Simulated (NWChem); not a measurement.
# C2F4 (tetrafluoroethylene): levels of theory compared

We compute a comparison of 6 runs (HF/STO-3G, HF/3-21G, HF/6-31G*, BLYP/6-31G*, MP2/6-31G*, CCSD(T)/6-31G*) of C2F4 (tetrafluoroethylene). 

The results are computed with NWChem 7.3.0.

**Experimental background.**

Tetrafluoroethylene, C₂F₄: measured energies and geometry of the free molecule

These values for gaseous C₂F₄ come from reference works. Dissociative photoionization gives 0 K onsets of 13.717 ± 0.007 eV for CF₃⁺ + CF, 13.740 ± 0.01 eV for CF⁺ + CF₃ and 14.16 ± 0.04 eV for CF₂⁺ + CF₂ [1]. The first two channels differ only in which fragment carries the charge, so their separation of 0.023 eV is the difference between the ionization energies of CF and CF₃. The 0 K onset for CF⁺ + CF₂ + F is 17.39 ± 0.06 eV [1]. It lies 3.65 eV above that for CF⁺ + CF₃, which corresponds to the energy needed to remove F from CF₃. Loss of F from excited states, giving C₂F₃⁺, sets in at 15.88 ± 0.03 eV [1]; this onset is better taken as an upper limit to the ground-state reaction energy than as that energy itself.

The first ionization potential is 10.12 eV [2], close to the well-known adiabatic value. A vertical energy calculated at the neutral geometry lies higher, because the C=C bond lengthens on ionization.

The C–F bond length from gas electron diffraction is 1.319 Å [5]. The F–C–F angle is given as 112.4° [4] and as 114° [3]; the latter is an older, rounded value, and the former is preferred.

The compiled formation enthalpies are doubtful. They are −155.5 kcal/mol at 298.15 K and −154.68 kcal/mol at 0 K [7], and −650.6 kJ/mol [6], which is the 298.15 K value in other units and not independent support. All are old and not negative enough: the usual room-temperature value is now about −675 kJ/mol.

Sources

[1] a printed reference work, on dissociative photoionization thermochemistry of fluorinated ethenes
[2] a printed reference work, on ionization potentials of molecular species
[3] a printed reference work, on bond angles and electron pair repulsion in molecules
[4] a printed reference work, on molecular geometry and bond angles from electron pair domains
[5] a printed reference work, on gas-phase molecular structures of organic and organometallic molecules
[6] a printed reference work, on thermochemistry of gases and solids in plasma processing
[7] a printed reference work, on thermochemical properties of small carbon compounds

The runs below aren't set against these values.

### Step 1. The structure to begin with

C2F4 has 6 atoms, charge 0, and is taken as a singlet. SMILES: `FC(F)=C(F)F`. The coordinates come from a PBE0-D4/def2-TZVP relaxation.

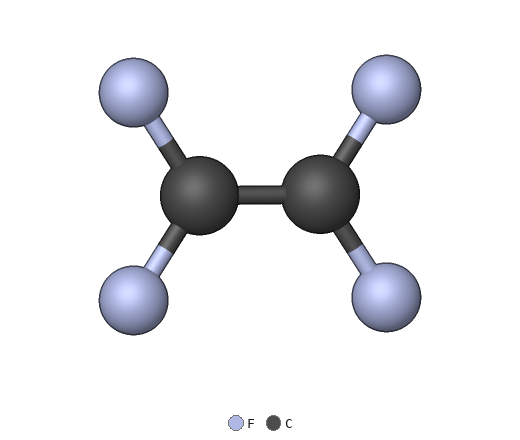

Viewed from a chosen angle; fluorine light blue, carbon dark grey.

### Step 2. Energy and gradient at HF/STO-3G (run 1)

run.py reads:

```python
from ase import Atoms
from ase.calculators.nwchem import NWChem

molecule = Atoms('FCFCFF', positions=[
    [1.169200, -1.134500, -0.708000],
    [0.202500, -0.640200, 0.025700],
    [-0.337500, -1.520600, 0.832300],
    [-0.188400, 0.618800, -0.041100],
    [0.351500, 1.499300, -0.847600],
    [-1.155200, 1.113100, 0.692600],
])

calc = NWChem(
    label='c2f4',
    theory='scf',
    memory='2200 mb',
    basis='STO-3G',
    basispar='spherical bse',
    scf={'nopen': '0', 'rhf': None, 'thresh': '1e-08', 'maxiter': '80'},
)
molecule.calc = calc

forces = molecule.get_forces()
print("Total energy (eV):", round(molecule.get_potential_energy(), 6))
print("forces (eV/A):")
for s, f in zip(molecule.symbols, forces):
    print(f"{s:2s} {f[0]:10.5f} {f[1]:10.5f} {f[2]:10.5f}")
print("dipole (e A):", molecule.get_dipole_moment().round(4))
```

Launch:

```console
export ASE_NWCHEM_COMMAND="nwchem PREFIX.nwi > PREFIX.nwo"
python run.py
```

What it wrote:

```text
Total energy (eV): -12704.92207
forces (eV/A):
F     2.24015   -1.09791   -1.71626
C    -0.53710    1.72326   -0.08973
F    -1.27696   -1.99667    1.87819
C     0.53222   -1.72171    0.09369
F     1.27825    1.99775   -1.87984
F    -2.23660    1.09529    1.71395
dipole (e A): [ 0.0001 -0.     -0.    ]
```

The calculator wrote c2f4.nwi:

```
title "c2f4"

permanent_dir c2f4

scratch_dir c2f4

start c2f4

geometry units angstrom nocenter noautosym noautoz
  F  1.1692000000000000e+00 -1.1345000000000001e+00 -7.0799999999999996e-01
  C  2.0250000000000001e-01 -6.4019999999999999e-01 2.5700000000000001e-02
  F  -3.3750000000000002e-01 -1.5206000000000000e+00 8.3230000000000004e-01
  C  -1.8840000000000001e-01 6.1880000000000002e-01 -4.1099999999999998e-02
  F  3.5149999999999998e-01 1.4993000000000001e+00 -8.4760000000000002e-01
  F  -1.1552000000000000e+00 1.1131000000000000e+00 6.9259999999999999e-01
end

memory 2200 mb

basis spherical bse noprint
   * library STO-3G
end

scf
  nopen 0
  rhf
  thresh 1e-08
  maxiter 80
end

task scf gradient
```

c2f4.nwo:

```text
Northwest Computational Chemistry Package (NWChem) 7.3.0
             --------------------------------------------------------

           Job information
           ---------------

    nwchem branch   = 7.3.0
    use scalapack   = T
    input           = c2f4.nwi
    prefix          = c2f4.
    data base       = c2f4/c2f4.db
    status          = startup
    nproc           =        1

           Memory information
           ------------------

    heap     =     72089600 doubles =      550.0 Mbytes
    stack    =     72089597 doubles =      550.0 Mbytes
    global   =    144179200 doubles =     1100.0 Mbytes (distinct from heap & stack)
    total    =    288358397 doubles =     2200.0 Mbytes
    verify   = yes
    hardfail = no

           Directory information
           ---------------------

  0 permanent = c2f4
  0 scratch   = c2f4

                                NWChem Input Module
                                -------------------

                                       c2f4
                                       ----

[... 116 lines left out ...]
 Convergence threshold     :          1.000E-08
[... 13 lines left out ...]
       Final RHF  results
[... 3 lines left out ...]
      One-electron energy =  -1142.730097874093
[... 1 line left out ...]
 Nuclear repulsion energy =    245.555238475942
[... 38 lines left out ...]
                       ROHF Final Molecular Orbital Analysis
[... 184 lines left out ...]
                              NWChem Gradients Module
                              -----------------------

                                       c2f4

  wavefunction    =   RHF

                         RHF ENERGY GRADIENTS

    atom               coordinates                        gradient
                 x          y          z           x          y          z
   1 F       2.209468  -2.143894  -1.337926   -0.043564   0.021351   0.033376
   2 C       0.382670  -1.209803   0.048566    0.010445  -0.033512   0.001745
   3 F      -0.637783  -2.873517   1.572819    0.024833   0.038829  -0.036525
   4 C      -0.356024   1.169362  -0.077668   -0.010350   0.033482  -0.001822
   5 F       0.664239   2.833266  -1.601732   -0.024858  -0.038850   0.036557
   6 F      -2.183011   2.103454   1.308824    0.043495  -0.021300  -0.033331

                 ----------------------------------------
                 |  Time  |  1-e(secs)   |  2-e(secs)   |
                 ----------------------------------------
                 |  CPU   |       0.00   |       0.09   |
                 ----------------------------------------
                 |  WALL  |       0.00   |       0.09   |
                 ----------------------------------------

 Task  times  cpu:        0.9s     wall:        0.9s
 Total times  cpu:        0.9s     wall:        0.9s
```

Wall time 1.9 s (1 thread of Intel Xeon 6975P-C (Granite Rapids), shared host); peak memory 0.096 GiB.

### Step 3. Energy and gradient at HF/3-21G (run 2)

input.nw reads:

```
start input
title "C2F4 gradient"
memory total 2200 mb
charge 0

geometry units au noautosym nocenter noautoz
  F   2.20946778 -2.14389429 -1.33792610
  C   0.38266954 -1.20980266  0.04856596
  F  -0.63778257 -2.87351755  1.57281905
  C  -0.35602440  1.16936253 -0.07766774
  F   0.66423873  2.83326638 -1.60173186
  F  -2.18301162  2.10345415  1.30882431
end

basis spherical bse
  * library 3-21G
end

scf
  thresh 1e-08
  maxiter 80
  print low
end

task scf gradient
```

Launch:

```console
nwchem input.nw > input.out
```

What it wrote:

```text
[...]
  functions       =    54
[...]
  wavefunction    = RHF
[...]
         Total SCF energy =   -470.852710122788
      One-electron energy =  -1142.580538213946
      Two-electron energy =    426.172607268211
 Nuclear repulsion energy =    245.555220822947
        Time for solution =      1.0s
[...]
                         RHF ENERGY GRADIENTS
    atom               coordinates                        gradient
                 x          y          z           x          y          z
   1 F       2.209468  -2.143894  -1.337926   -0.017107   0.007826   0.013294
   2 C       0.382670  -1.209803   0.048566    0.017903  -0.057543   0.003029
   3 F      -0.637783  -2.873518   1.572819    0.010057   0.014747  -0.014457
   4 C      -0.356024   1.169363  -0.077668   -0.017821   0.057512  -0.003091
   5 F       0.664239   2.833266  -1.601732   -0.010082  -0.014759   0.014487
   6 F      -2.183012   2.103454   1.308824    0.017051  -0.007783  -0.013261
 Task  times  cpu:        1.2s     wall:        1.2s
 Total times  cpu:        1.2s     wall:        1.2s
```

It took 1.8 s on 1 thread of Intel Xeon 6975P-C (Granite Rapids), shared host; peak memory 0.096 GiB.

Runs 3 to 4 aren't shown in full; the table further down has their settings and results.

### Step 4. Energy and gradient at MP2/6-31G(d) (spherical functions) (run 5)

m1.nw reads:

```
start m1
title "C2F4"
memory stack 880 mb heap 220 mb global 1100 mb
geometry units bohr noautosym nocenter noautoz
F   2.20946778 -2.14389429 -1.33792610
C   0.38266954 -1.20980266  0.04856596
F  -0.63778257 -2.87351755  1.57281905
C  -0.35602440  1.16936253 -0.07766774
F   0.66423873  2.83326638 -1.60173186
F  -2.18301162  2.10345415  1.30882431
end
basis spherical bse
* library 6-31G*
end
scf
thresh 1e-08
maxiter 80
end
mp2
freeze core 6
tight
end
task mp2 gradient
```

Launch:

```console
nwchem m1.nw > m1.out
```

What it wrote:

```text
[...]
  functions       =    84
[...]
  wavefunction    = RHF
[...]
         Total SCF energy =   -473.410397253598
      One-electron energy =  -1146.538525392484
      Two-electron energy =    427.572907315940
 Nuclear repulsion energy =    245.555220822947
        Time for solution =      6.4s
[...]
          Total MP2 energy          -474.326807061449
[...]
                         mp2 ENERGY GRADIENTS
    atom               coordinates                        gradient
                 x          y          z           x          y          z
   1 F       2.209468  -2.143894  -1.337926   -0.015778   0.005820   0.012742
   2 C       0.382670  -1.209803   0.048566    0.001876  -0.005948   0.000294
   3 F      -0.637783  -2.873518   1.572819    0.010083   0.012412  -0.013680
   4 C      -0.356024   1.169363  -0.077668   -0.001806   0.005919  -0.000348
   5 F       0.664239   2.833266  -1.601732   -0.010105  -0.012421   0.013705
   6 F      -2.183012   2.103454   1.308824    0.015730  -0.005782  -0.012714
[...]
```

It took 17 s on 1 thread of Intel Xeon 6975P-C (Granite Rapids), shared host; peak memory 0.3 GiB.

### Step 5. The energy at CCSD(T)/6-31G(d) (spherical functions) (run 6)

c2f4.nw reads:

```
start c2f4
memory 2200 mb

geometry noautosym nocenter noautoz
  F      1.169200    -1.134500    -0.708000
  C      0.202500    -0.640200     0.025700
  F     -0.337500    -1.520600     0.832300
  C     -0.188400     0.618800    -0.041100
  F      0.351500     1.499300    -0.847600
  F     -1.155200     1.113100     0.692600
end

basis spherical bse
  * library 6-31G*
end

scf
  singlet
  rhf
  thresh 1e-08
  maxiter 80
  noprint "final vectors analysis"
end

ccsd
  freeze core 6
  maxiter 60
end

task ccsd(t)
```

Launch:

```console
nwchem c2f4.nw > c2f4.out
```

What it wrote:

```text
[...]
  functions       =    84
[...]
  wavefunction    = RHF
[...]
         Total SCF energy =   -473.410397267096
      One-electron energy =  -1146.538560333284
      Two-electron energy =    427.572924590245
 Nuclear repulsion energy =    245.555238475942
        Time for solution =      7.9s
[...]
 Total MP2 energy:           -474.326807044396105
[...]
             energy      energy      error      ampl     ampl      Block
                                                time     time      time
[...]
 Total CCSD energy:           -474.340193005411038
[...]
 Total CCSD+T(CCSD) energy:           -474.367655324960936
[...]
 Total CCSD(T) energy:                -474.364461253385969
[...]
```

It took 1.7 min on 1 thread of Intel Xeon 6975P-C (Granite Rapids), shared host; peak memory 0.3 GiB.

### Step 6. All runs side by side

```tsv
run	level	iteration cap	module	energy (Eh)	largest force (eV/Å)	wall time
1	HF/STO-3G	80	scf	-466.897278	3.028	1.9 s
2	HF/3-21G	80	scf	-470.852710	3.103	1.8 s
3	HF/6-31G* (spherical functions)	80	scf	-473.410397	0.932	8.1 s
4	BLYP/6-31G* (spherical functions)	100	dft	-475.440865	1.603	17 s
5	MP2/6-31G* (spherical functions)	80	mp2	-474.326807	1.085	17 s
6	CCSD(T)/6-31G* (spherical functions)	80	ccsd(t)	-474.364461	–	1.7 min
```

### Step 7. Summary of results

| quantity | value |
| --- | --- |
| run 6: total energy | -474.36446 Eh |
| run 6: correlation energy (6 core orbitals frozen) | -954.1 mEh |
| run 6: (T) correction | -24.27 mEh |

Below the HF energy at the same shape and in the same basis (6-31G*): MP2 -916.4 mEh; CCSD(T) -954.1 mEh. In run 1 the basis is minimal, so the values are rough. All runs together took 2.5 min, the longest 1.7 min.
